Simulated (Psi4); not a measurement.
# ClF (chlorine monofluoride): CCSD(T)/cc-pVTZ

Aim: the vertical singlet–triplet gap of ClF (chlorine monofluoride) at CCSD(T)/cc-pVTZ, from 2 runs. 

The results are computed with Psi4 1.11.

1 further run of the same task is left out (it didn't finish).

**What is known from experiment.**

These values for the free ClF molecule come from reference works and suit a general check of a calculation better than a fine test.

The equilibrium Cl–F distance is given as $1.63$ Å [4], and a second compilation has $1.6281$ Å [5]. The two agree on rounding, and the equilibrium distance can be set directly beside a computed energy minimum.

For the bond dissociation energy, the compiled values are $61.0$ kcal/mol at 298 K [1], $60.5$ kcal/mol [2] and $60.3$ kcal/mol [3], a span of $0.7$ kcal/mol. A static bond energy computed without spin-orbit coupling lies above the 0 K dissociation energy by roughly 2 kcal/mol, about half of it zero-point energy and half the spin-orbit lowering of the free atoms, while the 298 K enthalpy is itself roughly 1 kcal/mol above the 0 K value.

The formation enthalpies agree less well. At 298 K one compilation gives $-13.5$ kcal/mol [10] and another $-50.3$ kJ/mol [11], or about $-12$ kcal/mol; an old value for 0 K is $-12.12 \pm 0.6$ kcal/mol [9]. The quantity hardly changes between these temperatures, so all three can be compared. Taken with the well-known enthalpies of the free atoms, the 298 K bond energy implies about $-13$ kcal/mol, which favours the more negative figure; the other two are doubtful.

The dipole moment is $0.88$ D [4] or $0.89$ D [6], which tests the magnitude of a computed dipole to about a hundredth of a debye.

The quadrupole coupling constant $eqQ$ of $^{35}$Cl is $-146.0$ MHz [8], and the same magnitude appears unsigned in another compilation [7]. A computed field gradient at chlorine must first be converted with a nuclear quadrupole moment, whose adopted value affects the comparison.

Sources

[1] a printed reference work, on bond dissociation energies of gaseous molecules
[2] a printed reference work, on bond properties of heteronuclear diatomic molecules
[3] a printed reference work, on bond lengths and energies of heteronuclear diatomics
[4] a printed reference work, on bond lengths and dipole moments of small molecules
[5] a printed reference work, on bond force constants and lengths of diatomic molecules
[6] a printed reference work, on preparation and properties of halogen fluorides
[7] a printed reference work, on nuclear quadrupole coupling in diatomic halides
[8] a printed reference work, on nuclear quadrupole coupling constants in molecules
[9] a printed reference work, on enthalpies of formation of small gas molecules
[10] a printed reference work, on thermodynamic properties of gaseous interhalogen compounds
[11] a printed reference work, on standard thermodynamic properties of inorganic substances

The runs below aren't set against these values.

### Step 1. The molecule

ClF has 2 atoms, charge 0, and is taken as a singlet. SMILES: `FCl`. The coordinates come from a PBE0-D4/def2-TZVP relaxation.

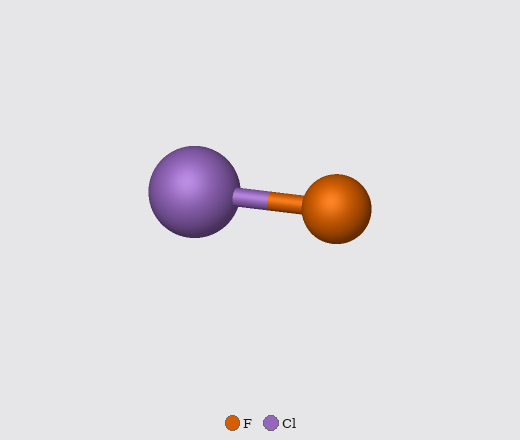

Viewed from a chosen angle; fluorine orange, chlorine purple.

### Step 2. A single-point energy at CCSD(T)/cc-pVTZ

Input file input.json:

```json
{
 "schema_name": "qcschema_input",
 "schema_version": 1,
 "molecule": {
  "schema_name": "qcschema_molecule",
  "schema_version": 2,
  "symbols": ["F", "Cl"],
  "geometry": [0.0, 0.0, 0.05912953, 0.0, 0.0, 3.11986224],
  "molecular_charge": 0,
  "molecular_multiplicity": 1,
  "fix_symmetry": "c1",
  "fix_com": true,
  "fix_orientation": true
 },
 "driver": "energy",
 "model": {
  "method": "ccsd(t)",
  "basis": "cc-pVTZ"
 },
 "keywords": {
  "puream": true,
  "e_convergence": 1e-09,
  "d_convergence": 1e-08,
  "scf_type": "pk",
  "num_frozen_docc": 6
 }
}
```

Run with:

```
$ psi4 --qcschema input.json -n 1 --memory 2200MB
```

stdout:

```text
[...]
  Running in c1 symmetry.
[...]
  Nuclear repulsion =   49.988030480453162
[...]
  Multiplicity = 1
[...]
  Nalpha       = 13
  Nbeta        = 13
[...]
    Number of basis functions: 64
[...]
   @RHF iter   1:  -558.87808329113693   -3.16384e-01   3.88712e-03 ADIIS/DIIS
[...]
   @RHF iter  10:  -558.90131580639013   -2.46700e-11   8.57280e-09 DIIS
[...]
    Orbital Energies [Eh]
    ---------------------
    Doubly Occupied:
       1A   -104.935161     2A    -26.353816     3A    -10.652917
       4A     -8.120371     5A     -8.116240     6A     -8.116240
       7A     -1.641028     8A     -1.103832     9A     -0.725103
      10A     -0.725103    11A     -0.699857    12A     -0.490309
      13A     -0.490309
[...]
  @RHF Final Energy:  -558.90131580639013
   => Energetics <=
    Nuclear Repulsion Energy =             49.9880304804531619
    One-Electron Energy =                -873.4381233283496613
    Two-Electron Energy =                 264.5487770415062982
    Total Energy =                       -558.9013158063901301
[...]
 Multipole Moments:
 ------------------------------------------------------------------------------------
     Multipole            Electronic (a.u.)      Nuclear  (a.u.)        Total (a.u.)
 ------------------------------------------------------------------------------------
 L = 1.  Multiply by 2.5417464519 to convert [e a0] to [Debye]
 Dipole X            :         -0.0000000            0.0000000           -0.0000000
 Dipole Y            :          0.0000000            0.0000000            0.0000000
 Dipole Z            :        -53.1045042           53.5698238            0.4653196
 Magnitude           :                                                    0.4653196
[...]
      * MP2 total energy                      = -559.345720659706785
[...]
      * CCSD total energy                     = -559.363219242357786
[...]
      * CCSD(T) total energy                  = -559.379499139400309
[...]
```

The result, in JSON:

```text
{
 "driver": "energy",
 "model": {
  "method": "ccsd(t)",
  "basis": "cc-pVTZ"
 },
 "success": true,
 "return_result": -559.3794991394003,
 "properties": {
  "calcinfo_nbasis": 64,
  "calcinfo_nmo": 64,
  "calcinfo_nalpha": 13,
  "calcinfo_nbeta": 13,
  "calcinfo_natom": 2,
  "nuclear_repulsion_energy": 49.98803048045316,
  "return_energy": -559.3794991394003,
  "scf_one_electron_energy": -873.4381233283497,
  "scf_two_electron_energy": 264.5487770415063,
  "scf_dipole_moment": [-1.634325318450523e-15, 4.990985084068049e-15, 0.46531963098077966],
  "scf_total_energy": -558.9013158063901,
  "scf_iterations": 10,
  "mp2_same_spin_correlation_energy": -0.11164465568894577,
  "mp2_opposite_spin_correlation_energy": -0.33276019762701287,
  "mp2_singles_energy": -7.021041572230952e-29,
  "mp2_doubles_energy": -0.44440485331595864,
  "mp2_correlation_energy": -0.44440485331595864,
  "mp2_total_energy": -559.3457206597068,
  "ccsd_same_spin_correlation_energy": -0.10140600394581728,
  "ccsd_opposite_spin_correlation_energy": -0.3604974320211303,
  "ccsd_singles_energy": 0.0,
  "ccsd_doubles_energy": -0.4619034359669476,
  "ccsd_correlation_energy": -0.46190343596694766,
  "ccsd_total_energy": -559.3632192423578,
  "ccsd_iterations": 15,
  "ccsd_prt_pr_correlation_energy": -0.4781833330095448,
  "ccsd_prt_pr_total_energy": -559.3794991394003
 }
}
```

Run time: 96 s. Hardware: 1 thread of Intel Xeon at 2.50GHz (Skylake/Cascade Lake), shared host; peak memory 0.42 GiB.

### Step 3. The triplet

Input file calc.py:

```python
import psi4

psi4.set_memory(2200000000)
psi4.set_num_threads(1)
psi4.set_output_file('output.dat', False)

molecule = psi4.geometry("""
0 3
F      0.00000000     0.00000000     0.05912953
Cl     0.00000000     0.00000000     3.11986224
units au
symmetry c1
no_reorient
no_com
""")

psi4.set_options({
    'reference': 'uhf',
    'puream': True,
    'e_convergence': 1e-09,
    'd_convergence': 1e-08,
    'scf_type': 'pk',
    'num_frozen_docc': 6,
    'maxiter': 100,
})

e = psi4.energy('ccsd(t)/cc-pVTZ')
print(f'ccsd(t)/cc-pVTZ energy: {e:.10f} Eh')
```

Run with:

```
$ python calc.py
```

output.dat:

```text
[...]
  Running in c1 symmetry.
[...]
  Nuclear repulsion =   49.988030480453162
[...]
  Multiplicity = 3
[...]
  Nalpha       = 14
  Nbeta        = 12
[...]
    Number of basis functions: 64
[...]
   @UHF iter   1:  -558.74701376491453   -1.85314e-01   4.70180e-03 DIIS/ADIIS
[...]
   @UHF iter  14:  -558.79000669474044   -4.09273e-12   6.17839e-09 DIIS
[...]
   @S^2 Observed:                2.022518306E+00
[...]
    Orbital Energies [Eh]
    ---------------------
    Alpha Occupied:
       1A   -104.957321     2A    -26.303167     3A    -10.676424
       4A     -8.157069     5A     -8.148444     6A     -8.133466
       7A     -1.658314     8A     -1.190336     9A     -0.802889
      10A     -0.734115    11A     -0.705004    12A     -0.576557
      13A     -0.514518    14A     -0.378658
    Alpha Virtual:
      15A      0.422793    16A      0.439995    17A      0.452418
      18A      0.538380    19A      0.560791    20A      0.563344
      21A      0.588321    22A      0.629241    23A      0.759131
      24A      1.005661    25A      1.025426    26A      1.035765
[...]
  @UHF Final Energy:  -558.79000669474044
   => Energetics <=
    Nuclear Repulsion Energy =             49.9880304804531619
    One-Electron Energy =                -873.4989483718291012
    Two-Electron Energy =                 264.7209111966354271
    Total Energy =                       -558.7900066947404412
  UHF NO Occupations:
  HONO-2 :   12  A 1.9949456
  HONO-1 :   13  A 1.0000000
[...]
 Multipole Moments:
 ------------------------------------------------------------------------------------
     Multipole            Electronic (a.u.)      Nuclear  (a.u.)        Total (a.u.)
 ------------------------------------------------------------------------------------
 L = 1.  Multiply by 2.5417464519 to convert [e a0] to [Debye]
 Dipole X            :          0.0000000            0.0000000            0.0000000
 Dipole Y            :         -0.0000000            0.0000000           -0.0000000
 Dipole Z            :        -52.9569557           53.5698238            0.6128681
 Magnitude           :                                                    0.6128681
[...]
      * MP2 total energy                      = -559.214546161183421
[...]
      * CCSD total energy                     = -559.235576781728582
[...]
      * CCSD(T) total energy                     = -559.251685633537363
```

On the terminal:

```text
ccsd(t)/cc-pVTZ energy: -559.2516856335 Eh
```

Run time: 2.3 min. Hardware: 1 thread of Intel Xeon at 2.50GHz (Skylake/Cascade Lake), shared host; peak memory 0.42 GiB.

### Step 4. Results

At CCSD(T)/cc-pVTZ, 6 core orbitals frozen:

| quantity | value |
| --- | --- |
| singlet: total energy | -559.37950 Eh |
| singlet: HOMO energy (Hartree–Fock orbitals) | -13.34 eV |
| singlet: LUMO energy (Hartree–Fock orbitals) | 1.89 eV |
| singlet: HOMO–LUMO gap (Hartree–Fock orbitals) | 15.23 eV |
| singlet: correlation energy (6 core orbitals frozen) | -478.2 mEh |
| singlet: (T) correction | -16.28 mEh |
| singlet: T1 diagnostic | 0.011 |
| triplet: total energy | -559.25169 Eh |
| triplet: HOMO energy (Hartree–Fock orbitals) (highest over α and β) | -10.30 eV |
| triplet: LUMO energy (Hartree–Fock orbitals) (lowest over α and β) | -1.09 eV |
| triplet: correlation energy (6 core orbitals frozen) | -461.7 mEh |
| triplet: (T) correction | -16.11 mEh |
| triplet: ⟨S²⟩ of the reference determinant | 2.023 |
| triplet: T1 diagnostic | 0.043 |
| vertical energy of the triplet above the singlet | 3.478 eV |

In words: At this shape the triplet lies 3.48 eV (336 kJ/mol) above the singlet. The triples (singlet) make up 3.4 % of the correlation energy. The triples (triplet) make up 3.5 % of the correlation energy.
